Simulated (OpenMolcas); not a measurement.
# SiH3 (silyl radical): a chain of runs

Wanted: a series of 9 runs (ROHF/3-21G, CASSCF(7,7)/3-21G, CASPT2(7,7)/3-21G, CASPT2[IPEA 0](7,7)/3-21G, SC-NEVPT2(7,7)/3-21G, PC-NEVPT2(7,7)/3-21G, MC-PDFT[tPBE](7,7)/3-21G, MRCI(7,7)/3-21G, and more) of SiH3 (silyl radical). 

Program for the calculation: OpenMolcas 26.06.

**What is known from experiment.**

The silyl radical is a pyramid of $C_{3v}$ symmetry with three Si–H bonds and an unpaired electron in a silicon orbital of mixed 3s and 3p character; the values below are compiled ones from reference works. The 3p part of that orbital appears in ESR of the radical isolated in krypton, where the $^{29}\mathrm{Si}$ anisotropic coupling constant $B$ has a magnitude of $24$ G [5]. The isotropic $^{1}\mathrm{H}$ coupling of the matrix-trapped radical is $8.1$ G [6]. In krypton the radical rotates, and the observed $g_\perp = 2.005$ and $g_\parallel = 2.007$ [5] are motional averages, not the principal values of a fixed molecule.

The pyramid inverts through a planar form, and its umbrella mode $\nu_2$ ($A_1$) lies at $727.9\ \mathrm{cm^{-1}}$ in the gas [4]. This is an anharmonic interval in a double-well potential, so a harmonic frequency computed at the pyramidal minimum should lie above it.

For the energy of the bonds, the enthalpy of formation of the gas at $298$ K is given as $205.4 \pm 13$ kJ/mol [1] and as $200.4 \pm 2.5$ kJ/mol [2], which agree within their uncertainties. The $\mathrm{H_2Si{-}H}$ dissociation energy is listed as $268$ kJ/mol [3], which is low against the usual value of about $290$ kJ/mol and is doubtful as a benchmark. Adding an electron to the half-filled orbital releases $1.406$ eV, the electron affinity [3].

Sources

[1] a printed reference work, on heats of formation of free radicals
[2] a printed reference work, on enthalpies of formation of free radicals
[3] a printed reference work, on structure and properties of AH3 type molecules
[4] a printed reference work, on vibrational frequencies of pyramidal XH3 molecules
[5] a printed reference work, on ESR of matrix-isolated Group IV hydride radicals
[6] a printed reference work, on EPR hyperfine couplings of small inorganic radicals

This is context; the session makes no direct comparison.

### Step 1. The molecule

The species is SiH3 (4 atoms), meant as a doublet with charge 0. As SMILES, `[SiH3]`. The Si1–H4 distance was set to 2.601 Å, away from the relaxed value. At this shape a bond of the SMILES string is far longer than usual.

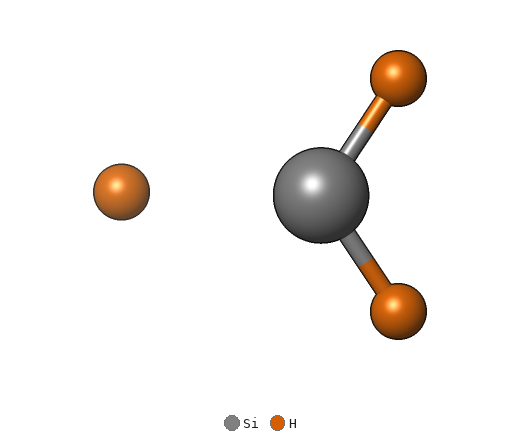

The structure, seen from a chosen angle (silicon grey, hydrogen orange).

### Step 2. A single-point energy at ROHF/3-21G (run 1)

Input file step1.inp:

```
* H3Si Hartree-Fock
>>> EXPORT MOLCAS_PRINT=2
&GATEWAY
BASLIB=$CurrDir
BASISSET
Si.3-21G....
Si1 0.985798 -0.619525 0.477954 angstrom
End of Basis
BASISSET
H.3-21G....
H2 1.251168 0.072675 1.765884 angstrom
H3 0.467978 -1.994275 0.702114 angstrom
H4 -0.628890 0.763250 -1.019990 angstrom
End of Basis
&SEWARD
&SCF
UHF
SPIN=2
PRORBITALS=1 1
&RASSCF
FILEORB=$Project.UnaOrb
SPIN=2
NACTEL=1 0 0
INACTIVE=8
RAS2=1
OUTORBITALS=Canonical
ORBLISTING=Nothing
```

The basis set 3-21G is read from a file made from the Basis Set Exchange's data (not shown).

Launch:

```sh
export MOLCAS_MEM=1860
pymolcas step1.inp > step1.log
```

Log:

```text
--- Start Module: gateway ---
[...]
--- Stop Module: gateway /rc=_RC_ALL_IS_WELL_ ---
[...]
      Basis functions           19
[...]
--- Start Module: scf ---
[...]
       Convergence after  22 Iterations
[...]
::    Total SCF energy                               -288.9880724827
[...]
      Total spin, S                                     0.7079345210
[...]
--- Stop Module: scf /rc=_RC_ALL_IS_WELL_ ---
[...]
--- Start Module: rasscf ---
[...]
      Number of active orbitals                  1
[...]
      Spin quantum number                      0.5
[...]
      Active orbitals                            1
[...]
      Number of CSFs                             1
[...]
      Number of root(s) required                 1
[...]
      Convergence after 21 iterations
[...]
      printout of CI-coefficients larger than  0.05 for root  1
      energy=    -288.968462
      conf/sym  1     Coeff  Weight
             1  u   1.00000 1.00000
      Natural orbitals and occupation numbers for root  1
      sym 1:   1.000000
      ************************************************************************************************************************
      *                                                    Final results                                                     *
[...]
::    RASSCF root number  1 Total energy:   -288.96846239
[...]
      Total electronic charge=   17.000000
      Total            charge=   -0.000000
[...]
      Dipole Moment (debye):
      Origin of the operator (angstrom)=    0.9251   -0.5968    0.4784
                   X= -3.5311E-01               Y= -5.2202E-01               Z=  1.2743E+00           Total=  1.4216E+00
      Quadrupole Moment (debye*angstrom):
[...]
--- Stop Module: rasscf /rc=_RC_ALL_IS_WELL_ ---
[...]
```

Wall time 4.5 s (1 thread of Intel Xeon Platinum 8259CL at 2.50GHz (Skylake/Cascade Lake), shared host); peak memory 0.37 GiB.

### Step 3. A single-point energy at CASSCF(7,7)/3-21G (run 2)

Input file step2.inp:

```
&GATEWAY
  BASLIB
  $CurrDir
  BASISSET
  Si.3-21G....
  Si1 0.985798 -0.619525 0.477954 angstrom
  End of Basis
  BASISSET
  H.3-21G....
  H2 1.251168 0.072675 1.765884 angstrom
  H3 0.467978 -1.994275 0.702114 angstrom
  H4 -0.628890 0.763250 -1.019990 angstrom
  End of Basis

&SEWARD

&RASSCF
  FILEORB
  $CurrDir/step1.RasOrb
  SPIN
  2
  NACTEL
  7 0 0
  INACTIVE
  5
  RAS2
  7
  ORBLISTING
  Nothing
```

The basis set 3-21G is read from a file made from the Basis Set Exchange's data (not shown).

Launch:

```sh
export MOLCAS_MEM=1860
pymolcas step2.inp > step2.log
```

Log:

```text
--- Start Module: gateway ---
[...]
--- Stop Module: gateway /rc=_RC_ALL_IS_WELL_ ---
--- Start Module: seward ---
[...]
      Basis functions           19
--- Stop Module: seward /rc=_RC_ALL_IS_WELL_ ---
--- Start Module: rasscf ---
[...]
      Number of active orbitals                  7
[...]
      Spin quantum number                      0.5
[...]
      Active orbitals                            7
[...]
      Number of CSFs                           784
[...]
      Number of root(s) required                 1
[...]
      Convergence after 10 iterations
[...]
      printout of CI-coefficients larger than  0.05 for root  1
      energy=    -289.044814
      conf/sym  1111111     Coeff  Weight
             2  22u2000  -0.14296 0.02044
             5  2220u00   0.91441 0.83615
            17  2202u00  -0.28953 0.08383
            80  220u200   0.15538 0.02414
           258  2020u20   0.05762 0.00332
           263  2020u02   0.06050 0.00366
[...]
      Natural orbitals and occupation numbers for root  1
      sym 1:   1.979653   1.966754   1.749735   0.247244   1.003682   0.023696   0.029237
      ************************************************************************************************************************
      *                                                    Final results                                                     *
[...]
::    RASSCF root number  1 Total energy:   -289.04481369
[...]
      Total electronic charge=   17.000000
      Total            charge=   -0.000000
[...]
      Dipole Moment (debye):
      Origin of the operator (angstrom)=    0.9251   -0.5968    0.4784
                   X=  4.5271E-01               Y= -3.7227E-01               Z=  3.9001E-01           Total=  7.0402E-01
      Quadrupole Moment (debye*angstrom):
[...]
--- Stop Module: rasscf /rc=_RC_ALL_IS_WELL_ ---
[...]
```

Run time: 3.9 s. Hardware: 1 thread of Intel Xeon Platinum 8259CL at 2.50GHz (Skylake/Cascade Lake), shared host; peak memory 0.37 GiB.

Run 3 isn't shown in full; the table further down has it.

### Step 4. The energy at CASPT2[IPEA 0](7,7)/3-21G (run 4)

Input file step4.inp:

```
>>> EXPORT MOLCAS_PRINT=2

&GATEWAY
 BasLib = $CurrDir
 BasisSet
 Si.3-21G....
 Si1 0.985798 -0.619525 0.477954 angstrom
 End of Basis
 BasisSet
 H.3-21G....
 H2 1.251168 0.072675 1.765884 angstrom
 H3 0.467978 -1.994275 0.702114 angstrom
 H4 -0.628890 0.763250 -1.019990 angstrom
 End of Basis

&SEWARD

&RASSCF
 FileOrb = $CurrDir/step2.RasOrb
 Spin = 2
 Nactel = 7 0 0
 Inactive = 5
 Ras2 = 7
 OrbListing = Nothing

&CASPT2
 IPEA = 0
 Imaginary = 0.1
 Frozen = 5
```

The basis set 3-21G is read from a file made from the Basis Set Exchange's data (not shown).

Launch:

```sh
export MOLCAS_MEM=1860
pymolcas step4.inp > step4.log
```

Log:

```text
--- Start Module: gateway ---
[...]
--- Stop Module: gateway /rc=_RC_ALL_IS_WELL_ ---
[...]
      Basis functions           19
[...]
--- Start Module: rasscf ---
[...]
      Number of active orbitals                  7
[...]
      Spin quantum number                      0.5
[...]
      Active orbitals                            7
[...]
      Number of CSFs                           784
[...]
      Number of root(s) required                 1
[...]
      Convergence after  7 iterations
[...]
      printout of CI-coefficients larger than  0.05 for root  1
      energy=    -289.044814
      conf/sym  1111111     Coeff  Weight
             2  22u2000  -0.14296 0.02044
             5  2220u00   0.91442 0.83616
            17  2202u00  -0.28951 0.08382
            80  220u200   0.15538 0.02414
           258  2020u20   0.05762 0.00332
           263  2020u02   0.06050 0.00366
[...]
      Natural orbitals and occupation numbers for root  1
      sym 1:   1.979653   1.966755   1.749757   0.247221   1.003683   0.023695   0.029236
      ************************************************************************************************************************
      *                                                    Final results                                                     *
[...]
::    RASSCF root number  1 Total energy:   -289.04481369
[...]
      Total electronic charge=   17.000000
      Total            charge=   -0.000000
[...]
      Dipole Moment (debye):
      Origin of the operator (angstrom)=    0.9251   -0.5968    0.4784
                   X=  4.5285E-01               Y= -3.7241E-01               Z=  3.9017E-01           Total=  7.0427E-01
      Quadrupole Moment (debye*angstrom):
[...]
--- Stop Module: rasscf /rc=_RC_ALL_IS_WELL_ ---
--- Start Module: caspt2 ---
[...]
 ###    WARNING: User changed nr of frozen orbitals.                         ###
 ###############################################################################
[...]
      E2 (Variational):          -0.0162113385
      Total energy:            -289.0610250279
[...]
      Reference weight:           0.99070
[...]
::    CASPT2 Root  1     Total energy:   -289.06102503
[...]
--- Stop Module: caspt2 /rc=_RC_ALL_IS_WELL_ ---
[...]
```

Wall time 4.5 s (1 thread of Intel Xeon Platinum 8259CL at 2.50GHz (Skylake/Cascade Lake), shared host); peak memory 0.37 GiB.

Runs 5 to 8 aren't shown in full; the table further down has their settings and results.

### Step 5. A single-point energy at MRACPF(7,7)/3-21G (run 9)

Input file step9.inp:

```
* H3Si MR-ACPF

&GATEWAY
  BasLib=$CurrDir
  BasisSet
  Si.3-21G....
  Si1 0.985798 -0.619525 0.477954 angstrom
  End of Basis
  BasisSet
  H.3-21G....
  H2 1.251168 0.072675 1.765884 angstrom
  H3 0.467978 -1.994275 0.702114 angstrom
  H4 -0.628890 0.763250 -1.019990 angstrom
  End of Basis

&SEWARD

&RASSCF
  FileOrb=$CurrDir/step2.RasOrb
  Spin=2
  Nactel=7 0 0
  Inactive=5
  Ras2=7
  OrbListing=Nothing

&MOTRA
  LumOrb
  Frozen=5

&GUGA
  Electrons=7
  Spin=2
  Inactive=0
  Active=7
  CIAll=1

&MRCI
  ACPF
```

The basis set 3-21G is read from a file made from the Basis Set Exchange's data (not shown).

Launch:

```sh
export MOLCAS_MEM=1860
pymolcas step9.inp > step9.log
```

Log:

```text
--- Start Module: gateway ---
[...]
--- Stop Module: gateway /rc=_RC_ALL_IS_WELL_ ---
[...]
      Basis functions           19
[...]
      Number of active orbitals                  7
[...]
      Spin quantum number                      0.5
[...]
      Active orbitals                            7
[...]
      Number of CSFs                           784
[...]
      Number of root(s) required                 1
[...]
      Convergence after  7 iterations
[...]
      printout of CI-coefficients larger than  0.05 for root  1
      energy=    -289.044814
      conf/sym  1111111     Coeff  Weight
             2  22u2000  -0.14296 0.02044
             5  2220u00   0.91442 0.83616
            17  2202u00  -0.28951 0.08382
            80  220u200   0.15538 0.02414
           258  2020u20   0.05762 0.00332
           263  2020u02   0.06050 0.00366
[...]
      Natural orbitals and occupation numbers for root  1
      sym 1:   1.979653   1.966755   1.749757   0.247221   1.003683   0.023695   0.029236
      ************************************************************************************************************************
      *                                                    Final results                                                     *
[...]
::    RASSCF root number  1 Total energy:   -289.04481369
[...]
      Dipole Moment (debye):
      Origin of the operator (angstrom)=    0.9251   -0.5968    0.4784
                   X=  4.5285E-01               Y= -3.7241E-01               Z=  3.9017E-01           Total=  7.0427E-01
      Quadrupole Moment (debye*angstrom):
[...]
      *** WARNING: Default frozen orbitals is overwritten by user input.
      *** Default values:   2
[...]
--- Start Module: guga ---
[...]
--- Stop Module: guga /rc=_RC_ALL_IS_WELL_ ---
--- Start Module: mrci ---
[...]
       USE THE DEFAULT ACPF G-VALUE GFAC=  0.28571428571428570
[...]
      Total electronic charge=   17.000000
      Total            charge=   -0.000000
[...]
  ACPF State   1     Total energy:   -289.06479683
[...]
--- Stop Module: mrci /rc=_RC_ALL_IS_WELL_ ---
[...]
```

Run time: 14 s. Hardware: 1 thread of Intel Xeon Platinum 8259CL at 2.50GHz (Skylake/Cascade Lake), shared host; peak memory 0.37 GiB.

### Step 6. All runs side by side

| run | level | active rule | inactive | energy (Eh) | dipole moment (D) of the reference | wall time |
| --- | --- | --- | --- | --- | --- | --- |
| 1 | ROHF/3-21G | – | – | -288.968462 | 1.42 | 4.5 s |
| 2 | CASSCF(7,7)/3-21G | full valence | 5 | -289.044814 | 0.70 | 3.9 s |
| 3 | CASPT2(7,7)/3-21G | full valence | 5 | -289.060209 | 0.70 | 3.6 s |
| 4 | CASPT2[IPEA 0](7,7)/3-21G | full valence | 5 | -289.061025 | 0.70 | 4.5 s |
| 5 | SC-NEVPT2(7,7)/3-21G | full valence | 5 | -289.058912 | 0.70 | 3.9 s |
| 6 | PC-NEVPT2(7,7)/3-21G | full valence | 5 | -289.059215 | 0.70 | 3.6 s |
| 7 | MC-PDFT[tPBE](7,7)/3-21G | full valence | 5 | -289.413470 | 0.70 | 4.8 s |
| 8 | MRCI(7,7)/3-21G | full valence | 5 | -289.064599 | 0.70 | 9.6 s |
| 9 | MRACPF(7,7)/3-21G | full valence | 5 | -289.064797 | 0.70 | 14 s |

### Step 7. Outcome

| quantity | value |
| --- | --- |
| run 9, MRACPF(7,7)/3-21G: total energy | -289.06480 Eh |
| run 9, MRACPF(7,7)/3-21G: dipole moment (CASSCF density) | 0.70 D |

**Reading.** Below the ROHF energy at the same shape and in the same basis (3-21G): CASSCF(7,7) -76.4 mEh; CASPT2(7,7) -91.7 mEh; CASPT2[IPEA 0](7,7) -92.6 mEh; SC-NEVPT2(7,7) -90.5 mEh; PC-NEVPT2(7,7) -90.8 mEh; MRCI(7,7) -96.1 mEh. Active-space methods hold only the correlation inside their space unless a perturbation or CI step follows. All runs together took 53 s, the longest 14 s.
